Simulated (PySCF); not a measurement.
# tetrafluoroethene (C2F4): NMR shifts at several levels of theory, part 2 of 2

PySCF 2.14.0. Atoms count from 0. The steps go on from the part before.

## Step 10: Shielding tensors: LC-wPBE/pcSseg-2

The job: settings as JSON, then the geometry in Å.

```
{"job": {"kind": "nmr", "xc": "LC-wPBE", "basis": "pcSseg-2", "pop": false}, "charge": 0, "multiplicity": 1}
F     -1.719087    -0.363644    -0.096705
C     -0.525173     0.076749    -0.401462
F     -0.469971     0.695095    -1.554028
C      0.533041    -0.087402     0.386524
F      0.478591    -0.705196     1.539207
F      1.726841     0.354027     0.081822
```

With the program's defaults for keys left out, this is: GIAO LC-wPBE/pcSseg-2 NMR shielding, non-relativistic, gas phase.

What it wrote:

```text
coarse grid: 6520 points
cycle   1  E = -475.2984082180  dE =  1.302e+00  |g| = 9.824e-01  |ddm| = 1.857e+00
cycle   2  E = -475.2948078455  dE =  3.600e-03  |g| = 1.091e+00  |ddm| = 8.078e-01
cycle   3  E = -475.4596204054  dE = -1.648e-01  |g| = 8.354e-02  |ddm| = 3.905e-01
cycle   4  E = -475.4605231898  dE = -9.028e-04  |g| = 1.589e-02  |ddm| = 4.069e-02
cycle   5  E = -475.4605918194  dE = -6.863e-05  |g| = 2.575e-03  |ddm| = 1.792e-02
cycle   6  E = -475.4605940769  dE = -2.258e-06  |g| = 5.214e-04  |ddm| = 3.180e-03
final grid: 68832 points
cycle   7  E = -475.4602817441  dE = -1.581e-04  |g| = 1.160e-02  |ddm| = 3.009e-02
cycle   8  E = -475.4602791259  dE =  2.618e-06  |g| = 1.315e-02  |ddm| = 7.499e-03
cycle   9  E = -475.4603001759  dE = -2.105e-05  |g| = 2.753e-04  |ddm| = 3.908e-03
cycle  10  E = -475.4603001925  dE = -1.652e-08  |g| = 1.268e-04  |ddm| = 2.527e-04
cycle  11  E = -475.4603001953  dE = -2.816e-09  |g| = 1.346e-05  |ddm| = 8.893e-05
cycle  12  E = -475.4603001954  dE = -1.071e-10  |g| = 2.982e-06  |ddm| = 2.658e-05
converged SCF energy = -475.4603001954

GIAO shielding tensors (ppm)
atom      isotropic    diamagn.    paramagn.     s11        s22        s33       span
  0 F      322.228     466.233    -144.005    296.886    297.772    372.025     75.139
  1 C       29.310     251.169    -221.860     -3.489     27.175     64.243     67.732
  2 F      322.156     466.214    -144.058    296.439    298.123    371.905     75.466
  3 C       29.299     251.166    -221.867     -3.485     27.144     64.238     67.723
  4 F      322.161     466.238    -144.077    296.585    298.017    371.881     75.296
  5 F      322.163     466.214    -144.050    296.657    297.892    371.941     75.284
```

Run time: 24 s. Hardware: 1 thread of Arm Neoverse V1, shared host; peak memory 0.93 GiB.

In short: δ C1 159.0, F0 -118.5 ppm (means over like atoms).

## Step 11: Shielding tensors: PBE0/STO-3G

Same as in step 10 but for these lines:

```diff
@@ -1,2 +1,2 @@
-{"job": {"kind": "nmr", "xc": "LC-wPBE", "basis": "pcSseg-2", "pop": false}, "charge": 0, "multiplicity": 1}
+{"job": {"kind": "nmr", "xc": "PBE0", "basis": "STO-3G", "pop": true}, "charge": 0, "multiplicity": 1}
 F     -1.719087    -0.363644    -0.096705
```

With the program's defaults for keys left out, this is: GIAO PBE0/STO-3G NMR shielding, non-relativistic, gas phase.

What it wrote:

```text
coarse grid: 6520 points
cycle   1  E = -468.2795541420  dE =  1.333e+00  |g| = 6.974e-01  |ddm| = 3.653e+00
cycle   2  E = -468.2313861327  dE =  4.817e-02  |g| = 8.672e-01  |ddm| = 1.973e+00
cycle   3  E = -468.4418286893  dE = -2.104e-01  |g| = 8.202e-03  |ddm| = 1.046e+00
cycle   4  E = -468.4418620052  dE = -3.332e-05  |g| = 1.186e-03  |ddm| = 1.904e-02
cycle   5  E = -468.4418624630  dE = -4.578e-07  |g| = 2.642e-04  |ddm| = 1.916e-03
final grid: 68832 points
cycle   6  E = -468.3887592502  dE = -1.271e-06  |g| = 1.765e-03  |ddm| = 5.389e-03
cycle   7  E = -468.3887591550  dE =  9.523e-08  |g| = 1.867e-03  |ddm| = 4.504e-03
cycle   8  E = -468.3887601929  dE = -1.038e-06  |g| = 9.604e-05  |ddm| = 2.386e-03
cycle   9  E = -468.3887601962  dE = -3.363e-09  |g| = 2.238e-05  |ddm| = 2.033e-04
cycle  10  E = -468.3887601964  dE = -2.088e-10  |g| = 2.249e-06  |ddm| = 4.402e-05
converged SCF energy = -468.3887601964

GIAO shielding tensors (ppm)
atom      isotropic    diamagn.    paramagn.     s11        s22        s33       span
  0 F      375.628     452.615     -76.987    285.641    375.827    465.417    179.776
  1 C      121.991     260.019    -138.027    104.743    112.867    148.364     43.622
  2 F      375.436     452.611     -77.176    285.851    375.548    464.908    179.057
  3 C      121.983     260.018    -138.035    104.738    112.848    148.364     43.626
  4 F      375.470     452.619     -77.150    285.753    375.602    465.054    179.301
  5 F      375.540     452.610     -77.070    285.691    375.710    465.219    179.527
```

Wall time 1.5 s (1 thread of Arm Neoverse V1, shared host); peak memory 0.33 GiB.

Key values: δ C1 112.7, F0 -71.1 ppm (means over like atoms).

## Step 12: Nuclear shieldings: PBE0/6-31G

Same as in step 11 but for these lines:

```diff
@@ -1,2 +1,2 @@
-{"job": {"kind": "nmr", "xc": "PBE0", "basis": "STO-3G", "pop": true}, "charge": 0, "multiplicity": 1}
+{"job": {"kind": "nmr", "xc": "PBE0", "basis": "6-31G", "pop": true}, "charge": 0, "multiplicity": 1}
 F     -1.719087    -0.363644    -0.096705
```

With the program's defaults for keys left out, this is: GIAO PBE0/6-31G NMR shielding, non-relativistic, gas phase.

What it wrote:

```text
coarse grid: 6520 points
cycle   1  E = -474.7717646851  dE =  1.331e+00  |g| = 8.383e-01  |ddm| = 2.656e+00
cycle   2  E = -474.5948348426  dE =  1.769e-01  |g| = 1.351e+00  |ddm| = 2.004e+00
cycle   3  E = -474.9125921202  dE = -3.178e-01  |g| = 1.537e-02  |ddm| = 1.167e+00
cycle   4  E = -474.9126499991  dE = -5.788e-05  |g| = 6.029e-03  |ddm| = 2.787e-02
cycle   5  E = -474.9126589908  dE = -8.992e-06  |g| = 4.773e-04  |ddm| = 6.084e-03
final grid: 68832 points
cycle   6  E = -474.9194362971  dE = -7.644e-06  |g| = 6.269e-03  |ddm| = 1.168e-02
cycle   7  E = -474.9194285249  dE =  7.772e-06  |g| = 9.338e-03  |ddm| = 1.234e-02
cycle   8  E = -474.9194436833  dE = -1.516e-05  |g| = 2.123e-04  |ddm| = 7.347e-03
cycle   9  E = -474.9194436947  dE = -1.147e-08  |g| = 3.186e-05  |ddm| = 2.396e-04
cycle  10  E = -474.9194436949  dE = -1.166e-10  |g| = 1.957e-05  |ddm| = 4.450e-05
converged SCF energy = -474.9194436949

GIAO shielding tensors (ppm)
atom      isotropic    diamagn.    paramagn.     s11        s22        s33       span
  0 F      317.086     472.298    -155.212    297.801    308.577    344.881     47.080
  1 C       57.001     249.488    -192.487     27.693     54.736     88.574     60.881
  2 F      316.968     472.260    -155.291    298.165    308.047    344.693     46.528
  3 C       56.992     249.483    -192.491     27.700     54.708     88.569     60.869
  4 F      316.976     472.300    -155.324    298.044    308.211    344.671     46.627
  5 F      317.016     472.261    -155.245    297.938    308.342    344.768     46.830
```

It took 2.8 s on 1 thread of Arm Neoverse V1, shared host; peak memory 0.35 GiB.

This run: δ C1 142.5, F0 -139.7 ppm (means over like atoms).

## Step 13: Side by side: NMR shifts

Shifts (ppm), means over like atoms, with basis size and wall time:

| run | C1 | F0 | functions | time |
| --- | --- | --- | --- | --- |
| PBE0/pcSseg-2 | 154.2 | -136.8 | 216 | 15 s |
| mPW1PW91/pcSseg-2 | 154.5 | -135.6 | 216 | 15 s |
| WP04/pcSseg-2 | 158.6 | -128.2 | 216 | 15 s |
| B97-2/pcSseg-2 | 152.2 | -135.7 | 216 | 14 s |
| BHandHLYP/pcSseg-2 | 153.4 | -126.9 | 216 | 14 s |
| CAM-B3LYP/pcSseg-2 | 157.7 | -130.6 | 216 | 20 s |
| wB97X-D/pcSseg-2 | 155.0 | -130.9 | 216 | 19 s |
| LC-wPBE/pcSseg-2 | 159.0 | -118.5 | 216 | 24 s |
| PBE0/STO-3G | 112.7 | -71.1 | 30 | 1.5 s |
| PBE0/6-31G | 142.5 | -139.7 | 54 | 2.8 s |

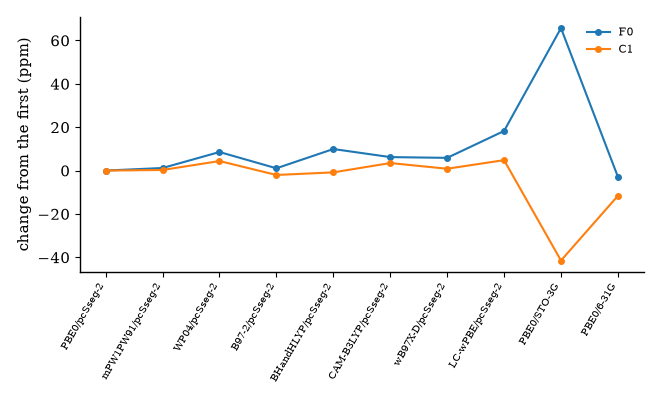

How the tabulated atoms move from run to run.

## Step 14: What came out

This closing draws on all 2 parts.

| quantity | value |
| --- | --- |
| point group | D2h |
| rotational constants (main isotopes) | 5.54, 3.25, 2.05 GHz |
| ¹³C shifts against TMS (PBE0/pcSseg-2, means over atoms taken as alike) | 154.2 ppm |
| ¹⁹F shifts against CFCl3 (PBE0/pcSseg-2, means over atoms taken as alike) | -136.8 ppm |
| range of the shift of F0 | -139.7 to -71.1 ppm |
| property runs in this session | 10, of which 0 failed and 1 gave unsound results |

What this shows: Single values in the summary come from the first run of each kind that ended normally (PBE0/pcSseg-2), which need not be the best level. The optimisation took 6 steps and gained 0.063 eV; among the close pairs (by a distance rule), C1–C3 changed most, from 1.366 to 1.330 Å. At PBE0/pcSseg-2: Shielding is most anisotropic at F0, F2, F4, F5 (span 72 ppm, paramagnetic term -154 ppm). Across the 10 runs the shift of F0 (with its like atoms) moves most, between -139.7 (PBE0/6-31G) and -71.1 ppm (PBE0/STO-3G). A minimal basis is unusable for shieldings, so that end is no result.
